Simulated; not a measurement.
# AsH3 (arsine): HF/3-21G

What is the vertical ionisation energy of AsH3 (arsine) at HF/3-21G? 

The calculation is run with an electronic-structure code.

35 further runs of the same task are left out: 1 that didn't finish, 34 set aside as unsound or not needed.

**Experimental background.**

The values below, all compiled in reference works, refer to gaseous AsH₃ unless AsD₃ is named. The equilibrium As–H distance from microwave and infrared spectroscopy is 1.511 Å, with an equilibrium H–As–H angle of 92.1° [7]; this geometry is the direct counterpart of an optimised structure. Other compiled distances are 152 pm [6] and 1.5192 ± 0.002 Å, the latter being the lower end of a reported range [5]. Other values for the angle are 91.8° [8] and 91.6° [9]. A rotational constant of 3.723 cm⁻¹ is also listed [15], but it is an old value and lies below the usual B₀, near 3.75 cm⁻¹. The dipole moment is given as 0.22 D [13], which agrees with the usual value, and as 0.20 D [14], which is slightly low. The ⁷⁵As quadrupole coupling constant e²Qq is −160.1 ± 0.4 MHz in AsH₃ and −165.9 ± 0.4 MHz in AsD₃ [13]. Both are old values, and later work on AsH₃ gives a magnitude larger by roughly 2 to 3 MHz, well outside the quoted uncertainty.

The fundamentals of AsH₃ are listed as ν₁ = 2116, ν₂ = 905, ν₃ = 2123 and ν₄ = 1003 cm⁻¹ [13]. A second set, from infrared and Raman spectra of the gas, has ν₁ = 2122, ν₂ = 906 and ν₄ = 1005 cm⁻¹ [12]. For ν₁ the lower value is the closer to modern work, while both values of ν₄ are a few cm⁻¹ too high. For AsD₃ the fundamentals are ν₁ = 1523, ν₂ = 660, ν₃ = 1529 and ν₄ = 714 cm⁻¹ [13]. Anharmonicity matters most for the stretches: harmonic frequencies should lie above the observed ones by roughly 90 cm⁻¹ in AsH₃ and by about half as much in AsD₃. Ultraviolet photoelectron spectroscopy gives two sets of energies for ionisation from the 2a₁ orbital, which leaves the ion in its ²A₁ state. The adiabatic values are 9.89 ± 0.01 and 10.06 ± 0.03 eV, and the vertical ones 10.51 ± 0.01 and 10.58 ± 0.02 eV [11]. The adiabatic pair thus differs by 0.17 eV, far more than the stated uncertainties. For the ²E ion state the adiabatic and vertical energies are 11.9 ± 0.1 and 12.9 ± 0.1 eV [11]. The ultraviolet absorption of the neutral molecule has a maximum at 183 nm [10]. The enthalpy of formation from the elements at 298 K is 15.88 kcal/mol [1], also given as 15.9 kcal/mol [2]; at 0 K it is 17.70 kcal/mol [3]. The standard molar entropy at 298.15 K is 222.78 J/(mol K) [4]. The dissociation energy of the H₂As–H bond is listed as 319.2 kJ/mol [10], which is best read as a bond enthalpy near room temperature. A static well depth would be higher by roughly 20 kJ/mol, mainly because zero-point energy is lost when the bond breaks.

Sources

[1] a printed reference work, on standard thermochemical properties of inorganic compounds
[2] a printed reference work, on standard thermodynamic properties of elements and inorganic compounds
[3] a printed reference work, on standard thermochemical data for arsenic and barium compounds
[4] a printed reference work, on thermodynamic functions of common elements and compounds
[5] a printed reference work, on bonding and structure of organoarsenic and organoantimony compounds
[6] a printed reference work, on bonding and hybridisation in main-group hydrides
[7] a printed reference work, on gas-phase structures of small inorganic molecules
[8] a printed reference work, on bond lengths and angles of gas-phase molecules
[9] a printed reference work, on XH stretching frequencies of simple hydrides
[10] a printed reference work, on structure and properties of AH3 type molecules
[11] a printed reference work, on ultraviolet photoelectron ionization energies of small molecules
[12] a printed reference work, on spectroscopy and analysis of organoarsenic and related compounds
[13] a printed reference work, on properties of arsenic, antimony and bismuth trihydrides
[14] a printed reference work, on dipole moments and liquid properties of inorganic substances
[15] a printed reference work, on rotational constants and geometries of four-atomic molecules

This is context; the session makes no direct comparison.

**1. Starting point**

The species is AsH3 (4 atoms), meant as a singlet with charge 0. SMILES: `[AsH3]`. The coordinates come from a PBE0-D4/def2-TZVP relaxation.

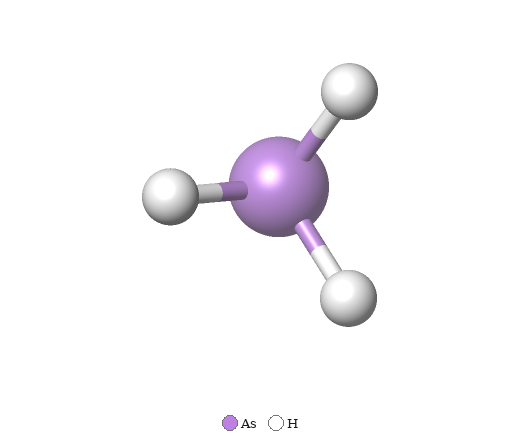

Viewed from a chosen angle; arsenic purple, hydrogen white.

**2. The energy at HF/3-21G**

The input, job.yaml:

```yaml
crystal:
  periodic: [false, false, false]
  atoms:
    - {symbol: As, position_ang: [-0.215800, 0.487600, -0.346000]}
    - {symbol: H, position_ang: [0.349900, 0.630300, 1.059400]}
    - {symbol: H, position_ang: [-1.068000, -0.705500, 0.061100]}
    - {symbol: H, position_ang: [0.933900, -0.412500, -0.774500]}
basis:
  gaussian:
    orbitals: 3-21G-spherical.json
hamiltonian:
  xc: hf
accuracy: high
output: {orbitals: {seedname: orbitals}}
```

The basis set 3-21G is read from a file made from the Basis Set Exchange's data (not shown).

Launch:

```sh
$ dft run job.yaml --threads 1 --pin off --max-ram 3480MiB --events-out events.jsonl --progress --plain --runs-dir runs
```

Log:

```text
Warning: RAYON_NUM_THREADS=1 ignored (pool sized by the plan → 1); use --threads N
Functional definition: HF
  name "HF"
  exchange = exact_x
  correlation = 0
408 factors; integrals over basis functions are off by at most 4.1e-9 eV
mean field evaluation 1: about -60548.5213 eV, gradient 7.6e0 eV
mean field evaluation 2: about -60548.5247 eV, gradient 7.5e0 eV
mean field evaluation 4: about -60548.8185 eV, gradient 3.0e-1 eV
mean field evaluation 8: about -60548.8202 eV, gradient 9.5e-7 eV
mean field -60548.82018538 eV, -2225.1281003484 hartree, gradient 2.7e-8 eV, S^2 0.000000; 0 other end points of the search recorded, 0 dependent functions left out
reference -60548.82018538 eV, -2225.1281003484 hartree; 18, 18 occupied and 10, 10 virtual orbitals, 408 factors
Total energy: -60548.82018538 eV, -2225.1281003484 hartree
```

Wall time 0.37 s (1 thread of Intel Xeon Platinum 8175M at 2.50GHz (Skylake/Cascade Lake), shared host).

**3. The doublet cation**

The input, input.yaml:

```yaml
basis:
  gaussian: {orbitals: 3-21G-spherical.json}
crystal:
  periodic: [false, false, false]
  atoms:
    - symbol: As
      position_ang: [-0.215800, 0.487600, -0.346000]
    - symbol: H
      position_ang: [0.349900, 0.630300, 1.059400]
    - symbol: H
      position_ang: [-1.068000, -0.705500, 0.061100]
    - symbol: H
      position_ang: [0.933900, -0.412500, -0.774500]
total_charge: 1
magnetization: {spin_polarized: true, initial_magnetization: 1}
hamiltonian: {xc: hf}
accuracy: high
output: {orbitals: {seedname: orbitals}}
```

The basis set 3-21G is read from a file made from the Basis Set Exchange's data (not shown).

Launch:

```sh
$ dft run input.yaml --threads 1 --pin off --max-ram 3480MiB --events-out events.jsonl --progress --plain --runs-dir runs
```

Log:

```text
Warning: RAYON_NUM_THREADS=1 ignored (pool sized by the plan → 1); use --threads N
Functional definition: HF
  name "HF"
  exchange = exact_x
  correlation = 0
408 factors; integrals over basis functions are off by at most 4.1e-9 eV
mean field evaluation 1: about -60539.1564 eV, gradient 4.7e0 eV
mean field evaluation 2: about -60539.1587 eV, gradient 4.7e0 eV
mean field evaluation 4: about -60539.3570 eV, gradient 2.7e-1 eV
mean field evaluation 8: about -60539.3599 eV, gradient 5.6e-7 eV
mean field -60539.35985246 eV, -2224.7804395260 hartree, gradient 8.3e-8 eV, S^2 0.752356; 0 other end points of the search recorded, 0 dependent functions left out
reference -60539.35985246 eV, -2224.7804395260 hartree; 18, 17 occupied and 10, 11 virtual orbitals, 408 factors
Total energy: -60539.35985246 eV, -2224.7804395260 hartree
```

Wall time 0.47 s (1 thread of Intel Xeon Platinum 8175M at 2.50GHz (Skylake/Cascade Lake), shared host).

**4. What came out**

Level: HF/3-21G.

| quantity | value |
| --- | --- |
| singlet AsH3: total energy | -2225.12810 Eh |
| singlet AsH3: HOMO energy | -10.24 eV |
| singlet AsH3: LUMO energy | 4.31 eV |
| singlet AsH3: HOMO–LUMO gap | 14.54 eV |
| doublet cation: total energy | -2224.78044 Eh |
| doublet cation: HOMO energy (highest over α and β) | -20.10 eV |
| doublet cation: LUMO energy (lowest over α and β) | -8.72 eV |
| doublet cation: ⟨S²⟩ | 0.752 |
| vertical ionisation energy (to the doublet cation) | 9.460 eV |

**Reading.** The vertical ionisation energy comes to 9.46 eV (913 kJ/mol). −ε(HOMO) before ionisation, 10.24 eV, is 0.77 eV above this ionisation energy.
